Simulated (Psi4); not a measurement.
**CAM-B3LYP/cc-pVTZ run of LiCl (SMILES [Li][Cl])**

What is the vertical singlet–triplet gap of LiCl at CAM-B3LYP/cc-pVTZ? 

The calculation is run with Psi4 1.11.

2 further runs of the same task are left out: 2 that didn't finish.

**Experimental background.**

The values below are compiled in reference works and serve as a general check on a calculation, not as a fine test. They refer to the isolated molecule, not to the rock-salt crystal or to the dimer that is also present in the vapour.

The structure of the X ¹Σ⁺ ground state is known from molecular spectroscopy, with an equilibrium bond length r_e of 2.021 Å and a rotational constant B_e of 0.7065 cm⁻¹ [1]. A second compilation gives the equilibrium distance as 2.02 Å [6]. The rotational constant depends on the isotopic masses, and together with r_e it fits ⁷Li³⁵Cl.

The harmonic wavenumber ω_e of the same state is 643.3 cm⁻¹ [1]. A gas-phase Li–Cl stretch compiled from vibrational spectroscopy is put at 643 cm⁻¹ [8], which is the same number after rounding.

The electric dipole moment is listed as 7.09 D [6], 7.13 D [7] and 23.80 × 10⁻³⁰ C m [2], the last being equivalent to about 7.1 D. The two values in debye differ by 0.04 D.

For the bond energy, the compiled values are 469 kJ/mol, described as D_e for dissociation to neutral atoms [2], 464 kJ/mol [3] and 112 kcal/mol [4]. The two values in kJ/mol differ by 5 kJ/mol, and the third, once converted, lies close to the higher of them.

The first ionisation energy of the monomer is 9.57 eV [5].

One value is doubtful as labelled: a stretch of 641 cm⁻¹, described as the fundamental [2]. Anharmonicity places the fundamental of LiCl roughly 9 cm⁻¹ below ω_e, whereas this value is only about 2 cm⁻¹ below, so it is probably a harmonic constant.

Sources

[1] a printed reference work, on spectroscopic constants of diatomic molecules
[2] a printed reference work, on ionic bonding in gas-phase alkali halide molecules
[3] a printed reference work, on melting points, boiling points and bond dissociation energies
[4] a printed reference work, on polar covalence and bond energies of gaseous halides
[5] a printed reference work, on gas-phase ionization energies and ion thermochemistry of chlorine compounds
[6] a printed reference work, on thermodynamic properties and molecular dipole moments tables
[7] a printed reference work, on bond lengths and dipole moments of small molecules
[8] a printed reference work, on vibrational frequencies versus valence and coordination number

The runs below aren't set against these values.

## Step 1: The structure to begin with

The species is LiCl (2 atoms), meant as a singlet with charge 0. As SMILES, `[Li][Cl]`. Geometry: relaxed at PBE0-D4/def2-TZVP.

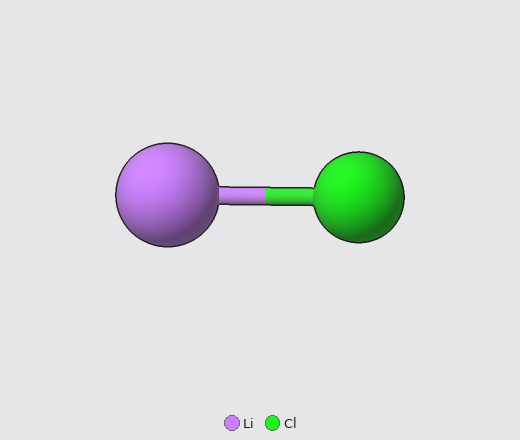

Viewed from a chosen angle; lithium purple, chlorine green.

## Step 2: Energy and forces at CAM-B3LYP/cc-pVTZ

calc.inp reads:

```
memory 2200 mb

molecule molecule1 {
  0 1
  Li     0.857060    -0.306110     0.430800
  Cl    -0.857060     0.306110    -0.430800
  symmetry c1
  no_reorient
  no_com
}

set basis cc-pVTZ
set reference rks
set puream true
set e_convergence 1e-09
set d_convergence 1e-08
set scf_type pk
set dft_radial_points 99
set dft_spherical_points 590

result, w = gradient('cam-b3lyp', return_wfn=True)
oeprop(w, 'MAYER_INDICES', 'DIPOLE', 'LOWDIN_CHARGES')
print_variables()
```

The run is started by

```sh
$ psi4 -i calc.inp -o calc.out -n 1
```

calc.out:

```text
Psi4 1.11 release

gradient() will perform analytic gradient computation.

   => Loading Basis Set <=

    Name: CC-PVTZ
    Role: ORBITAL
    Keyword: BASIS

         ---------------------------------------------------------
                                   SCF
                              RKS Reference
                        1 Threads,   2098 MiB Core
         ---------------------------------------------------------

  ==> Geometry <==

    Molecular point group: c1
    Full point group: C_inf_v

    Geometry (in Angstrom), charge = 0, multiplicity = 1:

       Center              X                  Y                   Z               Mass
    ------------   -----------------  -----------------  -----------------  -----------------
         LI           0.857060000000    -0.306110000000     0.430800000000     7.016003436600
         CL          -0.857060000000     0.306110000000    -0.430800000000    34.968852682000

  Running in c1 symmetry.

  Rotational constants: A = ************  B =      0.39603  C =      0.39603 [cm^-1]
  Rotational constants: A = ************  B =  11872.80879  C =  11872.80879 [MHz]
  Nuclear repulsion =   13.401573267131239

  Charge       = 0
  Multiplicity = 1
  Electrons    = 20
  Nalpha       = 10
  Nbeta        = 10

  ==> Algorithm <==

  SCF Algorithm Type is PK.
  DIIS enabled.
  MOM disabled.
  Fractional occupation disabled.
  Guess Type is SAD.
  Energy threshold   = 1.00e-09
  Density threshold  = 1.00e-08
  Integral threshold = 1.00e-12

  ==> Primary Basis <==

  Basis Set: CC-PVTZ
    Blend: CC-PVTZ
    Number of shells: 22
    Number of basis functions: 64
    Number of Cartesian functions: 74
    Spherical Harmonics?: true
    Max angular momentum: 3

  ==> DFT Potential <==

   => LibXC <=

    Version 7.1.2

   => Composite Functional: CAM-B3LYP <=

    CAM-B3LYP Hyb-GGA Exchange-Correlation Functional

    Deriv               =              1
    GGA                 =           TRUE
    Meta                =          FALSE

    Exchange Hybrid     =           TRUE
    MP2 Hybrid          =          FALSE

   => Exchange Functionals <=

    0.3500         Becke 88 [omega = 0.3300]
    0.4600   Short-range recipe for B88 functional - erf [omega = 0.3300]

   => Exact (HF) Exchange <=

    0.4600            HF,LR [omega = 0.3300]
    0.1900               HF

   => Correlation Functionals <=

    0.1900   Vosko, Wilk & Nusair (VWN5)
    0.8100   Lee, Yang & Parr

   => LibXC Density Thresholds  <==

    XC_HYB_GGA_XC_CAM_B3LYP:  1.00E-14

   => Molecular Quadrature <=

    Radial Scheme          =       TREUTLER
    Pruning Scheme         =           NONE
    Nuclear Scheme         =       TREUTLER

    Blocking Scheme        =         OCTREE
    BS radius alpha        =              1
    Pruning alpha          =              1
    Radial Points          =             99
    Spherical Points       =            590
    Total Points           =         113762
    Total Blocks           =            966
    Max Points             =            256
    Max Functions          =             64
    Weights Tolerance      =       1.00E-15

  ==> Integral Setup <==

  Using in-core PK algorithm.
   Calculation information:
      Number of atoms:                   2
      Number of AO shells:              22
      Number of primitives:             94
      Number of atomic orbitals:        74
      Number of basis functions:        64

      Integral cutoff                 1.00e-12
      Number of threads:                 1

  Performing in-core PK
  Using 6492720 doubles for integral storage.
  We computed 32131 shell quartets total.
  Whereas there are 32131 unique shell quartets.

  Computing range-separated integrals for PK
  We computed 32131 wK shell quartets total.
  Whereas there are 32131 wK unique shell quartets.

  ==> DiskJK: Disk-Based J/K Matrices <==

    J tasked:                  Yes
    K tasked:                  Yes
    wK tasked:                 Yes
    Omega:               3.300E-01
    Memory [MiB]:             1379
    Schwarz Cutoff:          1E-12

  Cached 100.0% of DFT collocation blocks in 0.189 [GiB].

  Minimum eigenvalue in the overlap matrix is 1.1395909846E-03.
  Reciprocal condition number of the overlap matrix is 2.7762133444E-04.
    Using symmetric orthogonalization.

  ==> Pre-Iterations <==

  SCF Guess: Superposition of Atomic Densities via on-the-fly atomic UHF (no occupation information).

   -------------------------
    Irrep   Nso     Nmo
   -------------------------
     A         64      64
   -------------------------
    Total      64      64
   -------------------------

  ==> Iterations <==

                        Total Energy        Delta E     RMS |[F,P]|

   @RKS iter SAD:  -467.40689819176248   -4.67407e+02   0.00000e+00
   @RKS iter   1:  -467.74117692648883   -3.34279e-01   6.03894e-03 ADIIS/DIIS
   @RKS iter   2:  -467.76577639720676   -2.45995e-02   5.47920e-03 ADIIS/DIIS
   @RKS iter   3:  -467.81999599011147   -5.42196e-02   2.19743e-04 ADIIS/DIIS
   @RKS iter   4:  -467.82009894415188   -1.02954e-04   7.42983e-05 DIIS
   @RKS iter   5:  -467.82011047787159   -1.15337e-05   6.31597e-06 DIIS
   @RKS iter   6:  -467.82011060186352   -1.23992e-07   5.24651e-07 DIIS
   @RKS iter   7:  -467.82011060444120   -2.57768e-09   1.32604e-07 DIIS
   @RKS iter   8:  -467.82011060452925   -8.80505e-11   1.55022e-08 DIIS
   @RKS iter   9:  -467.82011060453232   -3.06954e-12   1.51272e-09 DIIS
  Energy and wave function converged.

  ==> Post-Iterations <==

   Electrons on quadrature grid:
      Ntotal   =   19.9999994591 ; deviation = -5.409e-07

    Orbital Energies [Eh]
    ---------------------

    Doubly Occupied:

       1A   -101.526142     2A     -9.433812     3A     -7.192221
       4A     -7.191748     5A     -7.191748     6A     -2.104309
       7A     -0.792974     8A     -0.338085     9A     -0.314156
      10A     -0.314156

    Virtual:

      11A     -0.036048    12A      0.019862    13A      0.019862
      14A      0.039304    15A      0.087775    16A      0.087775
      17A      0.089571    18A      0.160655    19A      0.167081
      20A      0.167081    21A      0.204871    22A      0.204871
      23A      0.240266    24A      0.347599    25A      0.347599
      26A      0.356045    27A      0.425611    28A      0.425611
      29A      0.456138    30A      0.466448    31A      0.466448
      32A      0.473469    33A      0.473469    34A      0.545766
      35A      0.545766    36A      0.567311    37A      0.620635
      38A      0.620635    39A      0.633571    40A      0.633571
      41A      0.720404    42A      0.725695    43A      0.725695
      44A      0.923801    45A      0.953510    46A      0.953510
      47A      1.197039    48A      2.076663    49A      2.107939
      50A      2.107939    51A      2.186200    52A      2.186200
      53A      2.197469    54A      2.247241    55A      2.247241
      56A      2.284060    57A      2.284060    58A      2.424388
      59A      2.424388    60A      2.446029    61A      2.446029
      62A      2.592064    63A      2.926769    64A      5.175790

    Final Occupation by Irrep:
              A
    DOCC [    10 ]
    NA   [    10 ]
    NB   [    10 ]

  @RKS Final Energy:  -467.82011060453232

   => Energetics <=

    Nuclear Repulsion Energy =             13.4015732671312389
    One-Electron Energy =                -673.7556548317045326
    Two-Electron Energy =                 215.5275530831454205
    DFT Exchange-Correlation Energy =     -22.9935821231043747
    Empirical Dispersion Energy =           0.0000000000000000
    VV10 Nonlocal Energy =                  0.0000000000000000
    Total Energy =                       -467.8201106045322604

Computation Completed

Properties will be evaluated at   0.000000,   0.000000,   0.000000 [a0]

Properties computed using the SCF density matrix

 Multipole Moments:

 ------------------------------------------------------------------------------------
     Multipole            Electronic (a.u.)      Nuclear  (a.u.)        Total (a.u.)
 ------------------------------------------------------------------------------------

 L = 1.  Multiply by 2.5417464519 to convert [e a0] to [Debye]
 Dipole X            :         24.9697403          -22.6745214            2.2952189
 Dipole Y            :         -8.9182638            8.0984969           -0.8197669
 Dipole Z            :         12.5510047          -11.3973162            1.1536885
 Magnitude           :                                                    2.6964875

 ------------------------------------------------------------------------------------

	total time  =         22 seconds =       0.37 minutes

         ------------------------------------------------------------
                                   SCF GRAD
         ------------------------------------------------------------

  ==> Geometry <==

    Molecular point group: c1
    Full point group: C_inf_v

    Geometry (in Angstrom), charge = 0, multiplicity = 1:

       Center              X                  Y                   Z               Mass
    ------------   -----------------  -----------------  -----------------  -----------------
         LI           0.857060000000    -0.306110000000     0.430800000000     7.016003436600
         CL          -0.857060000000     0.306110000000    -0.430800000000    34.968852682000

  Nuclear repulsion =   13.401573267131239

  ==> Basis Set <==

  Basis Set: CC-PVTZ
    Blend: CC-PVTZ
    Number of shells: 22
    Number of basis functions: 64
    Number of Cartesian functions: 74
    Spherical Harmonics?: true
    Max angular momentum: 3

  ==> DirectJKGrad: Integral-Direct SCF Gradients <==

    Gradient:                    1
    J tasked:                  Yes
    K tasked:                  Yes
    wK tasked:                 Yes
    Omega:               3.300E-01
    Integrals threads:           1
    Schwarz Cutoff:          1E-12

  ==> DFT Potential <==

   => LibXC <=

    Version 7.1.2

   => Composite Functional: CAM-B3LYP <=

    CAM-B3LYP Hyb-GGA Exchange-Correlation Functional

    Deriv               =              1
    GGA                 =           TRUE
    Meta                =          FALSE

    Exchange Hybrid     =           TRUE
    MP2 Hybrid          =          FALSE

   => Exchange Functionals <=

    0.3500         Becke 88 [omega = 0.3300]
    0.4600   Short-range recipe for B88 functional - erf [omega = 0.3300]

   => Exact (HF) Exchange <=

    0.4600            HF,LR [omega = 0.3300]
    0.1900               HF

   => Correlation Functionals <=

    0.1900   Vosko, Wilk & Nusair (VWN5)
    0.8100   Lee, Yang & Parr

   => LibXC Density Thresholds  <==

    XC_HYB_GGA_XC_CAM_B3LYP:  1.00E-14

   => Molecular Quadrature <=

    Radial Scheme          =       TREUTLER
    Pruning Scheme         =           NONE
    Nuclear Scheme         =       TREUTLER

    Blocking Scheme        =         OCTREE
    BS radius alpha        =              1
    Pruning alpha          =              1
    Radial Points          =             99
    Spherical Points       =            590
    Total Points           =         113762
    Total Blocks           =            966
    Max Points             =            256
    Max Functions          =             64
    Weights Tolerance      =       1.00E-15

  -Total Gradient:
     Atom            X                  Y                   Z
    ------   -----------------  -----------------  -----------------
       1       -0.000173027756     0.000061799088    -0.000086972157
       2        0.000173010099    -0.000061792778     0.000086963281

	total time  =         44 seconds =       0.73 minutes

Properties will be evaluated at   0.000000,   0.000000,   0.000000 [a0]
OEProp: No title given, name of density matrix used for the following properties is 'SCF density'

 Multipole Moments:

 ------------------------------------------------------------------------------------
     Multipole            Electronic (a.u.)      Nuclear  (a.u.)        Total (a.u.)
 ------------------------------------------------------------------------------------

 L = 1.  Multiply by 2.5417464519 to convert [e a0] to [Debye]
 Dipole X            :         24.9697403          -22.6745214            2.2952189
 Dipole Y            :         -8.9182638            8.0984969           -0.8197669
 Dipole Z            :         12.5510047          -11.3973162            1.1536885
 Magnitude           :                                                    2.6964875

 ------------------------------------------------------------------------------------
  Lowdin Charges: (a.u.)
   Center  Symbol    Alpha    Beta     Spin     Total
       1    LI     1.69239  1.69239  0.00000 -0.38478
       2    CL     8.30761  8.30761  0.00000  0.38478

  Total alpha = 10.00000, Total beta = 10.00000, Total charge = -0.00000

  Mayer Bond Indices:

  Irrep: 1 Size: 2 x 2

                 1                   2

    1     0.00000000000000     1.15939220493706
    2     1.15939220493706     0.00000000000000

  Atomic Valences:

 #  #
 Irrep: 1
      1:    1.159392204937059
      2:    1.159392204937059

  Variable Map:
  ----------------------------------------------------------------------------
  "CURRENT ENERGY"              =>    -467.820110604532
  "CURRENT REFERENCE ENERGY"    =>    -467.820110604532
  "DD SOLVATION ENERGY"         =>       0.000000000000
  "DFT FUNCTIONAL TOTAL ENERGY" =>    -467.820110604532
  "DFT TOTAL ENERGY"            =>    -467.820110604532
  "DFT VV10 ENERGY"             =>       0.000000000000
  "DFT XC ENERGY"               =>     -22.993582123104
  "GRID ELECTRONS ALPHA"        =>       9.999999729550
  "GRID ELECTRONS BETA"         =>       9.999999729550
  "GRID ELECTRONS TOTAL"        =>      19.999999459101
  "NUCLEAR REPULSION ENERGY"    =>      13.401573267131
  "ONE-ELECTRON ENERGY"         =>    -673.755654831705
  "PCM POLARIZATION ENERGY"     =>       0.000000000000
  "PE ENERGY"                   =>       0.000000000000
  "SCF ITERATION ENERGY"        =>    -467.820110604532
  "SCF ITERATIONS"              =>       9.000000000000
  "SCF TOTAL ENERGY"            =>    -467.820110604532
  "TWO-ELECTRON ENERGY"         =>     215.527553083145
  "XC GRID RADIAL POINTS"       =>      99.000000000000
  "XC GRID SPHERICAL POINTS"    =>     590.000000000000
  "XC GRID TOTAL POINTS"        =>  113762.000000000000

  Array Variable Map:
  ----------------------------------------------------------------------------
  "CURRENT DIPOLE"              =>       2.295218867819 ... 1.153688526190 1 by 3
  "CURRENT GRADIENT"            =>      -0.000173027756 ... 0.000086963281 2 by 3
  "DFT TOTAL GRADIENT"          =>      -0.000173027756 ... 0.000086963281 2 by 3
  "DIPOLE"                      =>       2.295218867819 ... 1.153688526190 1 by 3
  "SCF DIPOLE"                  =>       2.295218867819 ... 1.153688526190 1 by 3
  "SCF TOTAL ENERGIES"          =>    -467.406898191762 ... -467.820110604532 1 by 10
  "SCF TOTAL GRADIENT"          =>      -0.000173027756 ... 0.000086963281 2 by 3

    Psi4 run time: 0:01:06.64
```

Run time: 71 s. Hardware: 1 thread of Intel Xeon at 2.50GHz (Skylake/Cascade Lake), shared host; peak memory 0.67 GiB.

(Continued in part 2 of 2.)
